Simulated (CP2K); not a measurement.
# PBE0/cc-pVTZ run of SiH4 (SMILES [SiH4])

Aim: the energy change on altering one bond length of SiH4 at PBE0/cc-pVTZ, from 2 runs. 

Program for the calculation: CP2K 2026.2.

2 further runs of the same task are left out: 2 that didn't finish.

**Experimental background.**

All values here are for the gas-phase molecule and come from reference works, so they suit general comparison rather than fine tests. The Si–H bond length is given as 1.480 ± 0.005 Å [3], with 1.479 Å [1] and 1.481 Å [2] beside it.

The vibrational fundamentals include the symmetric stretch ν₁ (a₁) at 2187.0 cm⁻¹, the antisymmetric stretch ν₃ (t₂) at 2190.6 cm⁻¹ and the bend ν₄ (t₂) at 914.2 cm⁻¹ [7]. Anharmonicity puts the observed stretches roughly 80 cm⁻¹ below harmonic frequencies, far more than the gap between the two.

The standard enthalpy of formation of the gas is 34.3 kJ/mol [4]; another compilation gives 8.2 kcal/mol at 298.15 K [6], which is the same value within rounding. Relative to a static reaction energy from solid silicon and H₂, zero-point motion raises the enthalpy by about 20 kJ/mol, and thermal terms at room temperature lower it by about 10 kJ/mol.

The first ionisation energy is 11.00 ± 0.02 eV [10]. This corresponds to the adiabatic threshold; vertical ionisation lies more than 1 eV higher, because the cation distorts strongly from the tetrahedral shape.

For the Si 2p core level, Rydberg series limits in soft X-ray absorption lie at 107.2 eV (2p₃/₂) and 107.8 eV (2p₁/₂) [9]. The difference of 0.6 eV is the spin-orbit splitting. Photoelectron spectroscopy gives a Si 2p binding energy of 107.1 eV [12], slightly below both limits.

Gas-kinetic measurements give Arrhenius activation energies for hydrogen abstraction. For attack by CF₃ they are 4.9 kcal/mol with SiH₄ and 6.0 kcal/mol with SiD₄; for CH₃ they are 6.9 and 8.2 kcal/mol [8]. Deuteration thus raises the activation energy by 1.1 and 1.3 kcal/mol, in the direction expected from the lower zero-point energy of the Si–D bond. These are fitted rate parameters, not classical barrier heights.

The remaining values are less secure. The bend ν₂ (e) is listed at 974.6 cm⁻¹ [7], a little above the usual value of about 970 cm⁻¹. Stretching frequencies of 2180 cm⁻¹ (symmetric) and 2183 cm⁻¹ (antisymmetric) [1] are old and several cm⁻¹ too low. A formation enthalpy of 30.54 kJ/mol [5] is likewise an older figure, below the now usual 34 kJ/mol. The average dipole polarizability of 5.44 × 10⁻²⁴ cm³ [11] is unusually high, the usual value being about 4.8 × 10⁻²⁴ cm³.

Sources

[1] a printed reference work, on XH stretching frequencies of simple hydrides
[2] a printed reference work, on equilibrium geometries of small hydride molecules
[3] a printed reference work, on bond lengths and angles of inorganic molecules
[4] a printed reference work, on standard thermodynamic data of inorganic substances
[5] a printed reference work, on standard thermochemical data of inorganic and organic substances
[6] a printed reference work, on standard thermochemical properties of inorganic compounds
[7] a printed reference work, on vibrational frequencies of small polyatomic molecules
[8] a printed reference work, on gas-phase hydrogen abstraction by radicals from silanes
[9] a printed reference work, on synchrotron absorption and photoionization spectroscopy of molecules
[10] a printed reference work, on ionisation energies of gas-phase atoms and small molecules
[11] a printed reference work, on average electric dipole polarizabilities of molecules
[12] a printed reference work, on core-level binding energies from photoelectron spectroscopy

This is context; the session makes no direct comparison.

### Step 1. The molecule

The species is SiH4 (5 atoms), meant as a singlet with charge 0. SMILES: `[SiH4]`. The shape is that of a PBE0-D4/def2-TZVP optimisation.

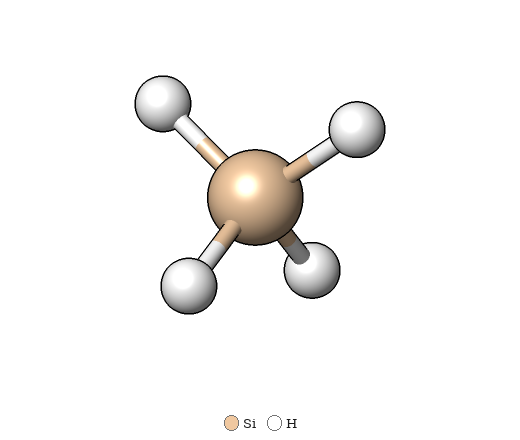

The structure, seen from a chosen angle (silicon light orange, hydrogen white).

### Step 2. A single-point energy at PBE0/cc-pVTZ

molecule.xyz

```xyz
5

Si     0.000000     0.000000    -0.000100
H      0.967600    -0.688400     0.890900
H     -1.331000     0.044900     0.656000
H     -0.105100    -0.740300    -1.282600
H      0.468500     1.383800    -0.264200
```

calc.inp

```
&GLOBAL
   PROJECT_NAME calc
   RUN_TYPE ENERGY
   PRINT_LEVEL MEDIUM
&END GLOBAL
&FORCE_EVAL
   METHOD QUICKSTEP
   &DFT
      BASIS_SET_FILE_NAME ./cc_pvtz.basis
      POTENTIAL_FILE_NAME POTENTIAL
      &QS
         METHOD GAPW
         EPS_DEFAULT 1.0E-10
      &END QS
      &MGRID
         CUTOFF 280
         REL_CUTOFF 50
         NGRIDS 4
      &END MGRID
      &POISSON
         PERIODIC NONE
         POISSON_SOLVER MULTIPOLE
      &END POISSON
      &SCF
         SCF_GUESS ATOMIC
         EPS_SCF 1.0E-07
         MAX_SCF 150
         ADDED_MOS 3
         &DIAGONALIZATION
            ALGORITHM STANDARD
         &END DIAGONALIZATION
         &MIXING
            METHOD DIRECT_P_MIXING
            ALPHA 0.4
         &END MIXING
      &END SCF
      &XC
         &XC_FUNCTIONAL
            &HYB_GGA_XC_PBEH
            &END HYB_GGA_XC_PBEH
         &END XC_FUNCTIONAL
         &HF
            FRACTION 0.25
            &SCREENING
               EPS_SCHWARZ 1.0E-10
            &END SCREENING
            &MEMORY
               MAX_MEMORY 1050
            &END MEMORY
         &END HF
      &END XC
      &PRINT
         &MOMENTS
            PERIODIC F
            REFERENCE COM
            MAX_MOMENT 1
         &END MOMENTS
         &MO ON
            ENERGIES T
            OCCUPATION_NUMBERS T
            NDIGITS 6
            &EACH
               QS_SCF 0
            &END EACH
            ADD_LAST NUMERIC
         &END MO
         &LOWDIN ON
         &END LOWDIN
         &HIRSHFELD OFF
         &END HIRSHFELD
      &END PRINT
   &END DFT
   &SUBSYS
      &CELL
         ABC 9.3 9.1 9.2
         PERIODIC NONE
      &END CELL
      &TOPOLOGY
         COORD_FILE_NAME molecule.xyz
         COORD_FILE_FORMAT XYZ
         &CENTER_COORDINATES
         &END CENTER_COORDINATES
      &END TOPOLOGY
      &KIND Si
         BASIS_SET cc-pVTZ
         POTENTIAL ALL
         LEBEDEV_GRID 194
         RADIAL_GRID 100
      &END KIND
      &KIND H
         BASIS_SET cc-pVTZ
         POTENTIAL ALL
         LEBEDEV_GRID 194
         RADIAL_GRID 100
      &END KIND
   &END SUBSYS
&END FORCE_EVAL
```

Launch:

```
$ OMP_NUM_THREADS=1 cp2k.psmp -i calc.inp > calc.out 2>&1
```

Output:

```text
CP2K| version string:                                       CP2K version 2026.2
[...]
 GLOBAL| Method name                                                        CP2K
[...]
 GLOBAL| Run type                                                         ENERGY
[...]
 DFT| Spin restricted Kohn-Sham (RKS) calculation                            RKS
 DFT| Multiplicity                                                             1
[...]
 DFT| Charge                                                                   0
[...]
 FUNCTIONAL| HYB_GGA_XC_PBEH:
[...]
 QS| Method:                                                                GAPW
[...]
 QS| Density cutoff [a.u.]:                                                140.0
[...]
 QS| Relative density cutoff [a.u.]:                                        25.0
[...]
                             - Atoms:                                          5
[...]
                             - Spherical basis functions:                     90
[...]
 Number of electrons:                                                         18
[...]
     1 P_Mix/Diag. 0.40E+00   10.0     0.89728337      -291.6747072520 -2.92E+02
[...]
    14 DIIS/Diag.  0.81E-08    1.1     0.00000002      -291.7584720752 -1.14E-13
  *** SCF run converged in    14 steps ***
[...]
  Overlap energy of the core charge distribution:               0.00000012880157
  Self energy of the core charge distribution:               -131.30230308020512
  Core Hamiltonian energy:                                   -159.93869095273280
  Hartree energy:                                              30.82405273352602
  Exchange-correlation energy:                                 -4.32170810008626
  Hartree-Fock Exchange energy:                                -5.43100578567655
[...]
                     Mulliken Population Analysis
 #  Atom  Element  Kind  Atomic population                           Net charge
       1     Si       1         13.917776                              0.082224
       2     H        2          1.020810                             -0.020810
       3     H        2          1.020487                             -0.020487
       4     H        2          1.020524                             -0.020524
       5     H        2          1.020403                             -0.020403
 # Total charge                             18.000000                  0.000000
[...]
  Dipole moment [Debye]
    X= -0.1880222E-02 Y=  0.2756437E-02 Z= -0.2097857E-02  Total=      0.0039413
 ENERGY| Total FORCE_EVAL ( QS ) energy [hartree]           -291.758472075178588
[...]
```

Wall time 25 s (1 thread of Arm Neoverse V1, shared host); peak memory 0.53 GiB.

### Step 3. The distorted shape at the same level

molecule.xyz

```xyz
5

Si    -0.374786    -1.106999     0.211172
H      0.592814    -1.795399     1.102172
H     -1.705786    -1.062099     0.867272
H     -0.479886    -1.847299    -1.071328
H      0.468500     1.383800    -0.264200
```

calc.inp

```
&GLOBAL
  PROJECT calc
  RUN_TYPE ENERGY
  PRINT_LEVEL MEDIUM
&END GLOBAL
&FORCE_EVAL
  METHOD QUICKSTEP
  &DFT
    BASIS_SET_FILE_NAME ./cc_pvtz.basis
    POTENTIAL_FILE_NAME POTENTIAL
    CHARGE 0
    MULTIPLICITY 1
    ! Quickstep
    &QS
      METHOD GAPW
      EPS_DEFAULT 1.0E-10
    &END QS
    &MGRID
      CUTOFF 280
      REL_CUTOFF 50
      NGRIDS 4
    &END MGRID
    &POISSON
      PERIODIC NONE
      POISSON_SOLVER MULTIPOLE
    &END POISSON
    ! SCF settings
    &SCF
      SCF_GUESS ATOMIC
      EPS_SCF 1.0E-07
      MAX_SCF 150
      ADDED_MOS 5
      &DIAGONALIZATION
        ALGORITHM STANDARD
      &END DIAGONALIZATION
      &MIXING
        METHOD DIRECT_P_MIXING
        ALPHA 0.4
      &END MIXING
    &END SCF
    &XC
      &XC_FUNCTIONAL
        &HYB_GGA_XC_PBEH
        &END HYB_GGA_XC_PBEH
      &END XC_FUNCTIONAL
      &HF
        FRACTION 0.25
        &SCREENING
          EPS_SCHWARZ 1.0E-10
          SCREEN_ON_INITIAL_P F
        &END SCREENING
        &INTERACTION_POTENTIAL
          POTENTIAL_TYPE COULOMB
        &END INTERACTION_POTENTIAL
        &MEMORY
          MAX_MEMORY 1050
        &END MEMORY
      &END HF
    &END XC
    ! extra output
    &PRINT
      &MOMENTS
        PERIODIC F
        REFERENCE COM
        MAX_MOMENT 1
      &END MOMENTS
      &MO ON
        ENERGIES T
        OCCUPATION_NUMBERS T
        NDIGITS 6
        &EACH
          QS_SCF 0
        &END EACH
        ADD_LAST NUMERIC
      &END MO
      &LOWDIN ON
      &END LOWDIN
      &HIRSHFELD OFF
      &END HIRSHFELD
      &MO_MOLDEN ON
        NDIGITS 8
      &END MO_MOLDEN
    &END PRINT
  &END DFT
  &SUBSYS
    ! box in angstrom
    &CELL
      ABC [angstrom] 9.3 10.2 9.2
      PERIODIC NONE
    &END CELL
    &TOPOLOGY
      COORD_FILE_NAME molecule.xyz
      COORD_FILE_FORMAT XYZ
      &CENTER_COORDINATES
      &END CENTER_COORDINATES
    &END TOPOLOGY
    &KIND Si
      BASIS_SET cc-pVTZ
      POTENTIAL ALL
      LEBEDEV_GRID 194
      RADIAL_GRID 100
    &END KIND
    &KIND H
      BASIS_SET cc-pVTZ
      POTENTIAL ALL
      LEBEDEV_GRID 194
      RADIAL_GRID 100
    &END KIND
  &END SUBSYS
&END FORCE_EVAL
```

Launch:

```
$ OMP_NUM_THREADS=1 cp2k.psmp -i calc.inp -o calc.out
```

Output:

```text
CP2K| version string:                                       CP2K version 2026.2
[...]
 GLOBAL| Method name                                                        CP2K
[...]
 GLOBAL| Run type                                                         ENERGY
[...]
 DFT| Spin restricted Kohn-Sham (RKS) calculation                            RKS
 DFT| Multiplicity                                                             1
[...]
 DFT| Charge                                                                   0
[...]
 FUNCTIONAL| HYB_GGA_XC_PBEH:
[...]
 QS| Method:                                                                GAPW
[...]
 QS| Density cutoff [a.u.]:                                                140.0
[...]
 QS| Relative density cutoff [a.u.]:                                        25.0
[...]
                             - Atoms:                                          5
[...]
                             - Spherical basis functions:                     90
[...]
 Number of electrons:                                                         18
[...]
     1 P_Mix/Diag. 0.40E+00    9.5     0.83706356      -291.5012550950 -2.92E+02
[...]
    14 DIIS/Diag.  0.87E-07    1.2     0.00000006      -291.6366466730 -5.12E-13
  *** SCF run converged in    14 steps ***
[...]
  Overlap energy of the core charge distribution:               0.00000009663141
  Self energy of the core charge distribution:               -131.30230308020512
  Core Hamiltonian energy:                                   -160.19767452045022
  Hartree energy:                                              31.08708243123301
  Exchange-correlation energy:                                 -4.21322920454572
  Hartree-Fock Exchange energy:                                -5.38524462027779
[...]
                     Mulliken Population Analysis
 #  Atom  Element  Kind  Atomic population                           Net charge
       1     Si       1         13.888399                              0.111601
       2     H        2          0.995186                              0.004814
       3     H        2          0.994181                              0.005819
       4     H        2          0.995165                              0.004835
       5     H        2          1.127069                             -0.127069
 # Total charge                             18.000000                 -0.000000
[...]
  Dipole moment [Debye]
    X= -0.5646335E+00 Y= -0.1640680E+01 Z=  0.3160109E+00  Total=      1.7636620
 ENERGY| Total FORCE_EVAL ( QS ) energy [hartree]           -291.636646673020550
[...]
```

It took 26 s on 1 thread of Arm Neoverse V1, shared host; peak memory 0.57 GiB.

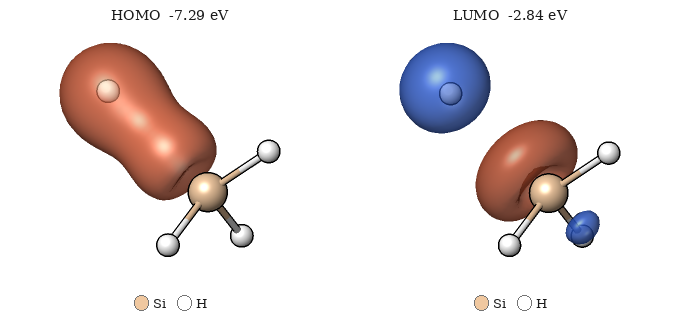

Frontier orbitals of this run, surfaces at ±0.2 Å^-3/2.

### Step 4. What came out

Level: PBE0/cc-pVTZ.

```
                                                          quantity          value
                                         first shape: total energy  -291.75847 Eh
                                        first shape: dipole moment         0.00 D
                                          first shape: HOMO energy       -9.86 eV
                                          first shape: LUMO energy        1.18 eV
                                        first shape: HOMO–LUMO gap       11.03 eV
                                     distorted shape: total energy  -291.63665 Eh
                                    distorted shape: dipole moment         1.76 D
                                      distorted shape: HOMO energy       -7.29 eV
                                      distorted shape: LUMO energy       -2.84 eV
                                    distorted shape: HOMO–LUMO gap        4.45 eV
energy change with the Si1–H5 bond stretched from 1.485 to 2.672 Å       3.315 eV
```

In words: With the Si1–H5 bond stretched from 1.485 to 2.672 Å the energy rises by 3.32 eV (320 kJ/mol). A restricted reference can't describe the breaking bond well at this length.
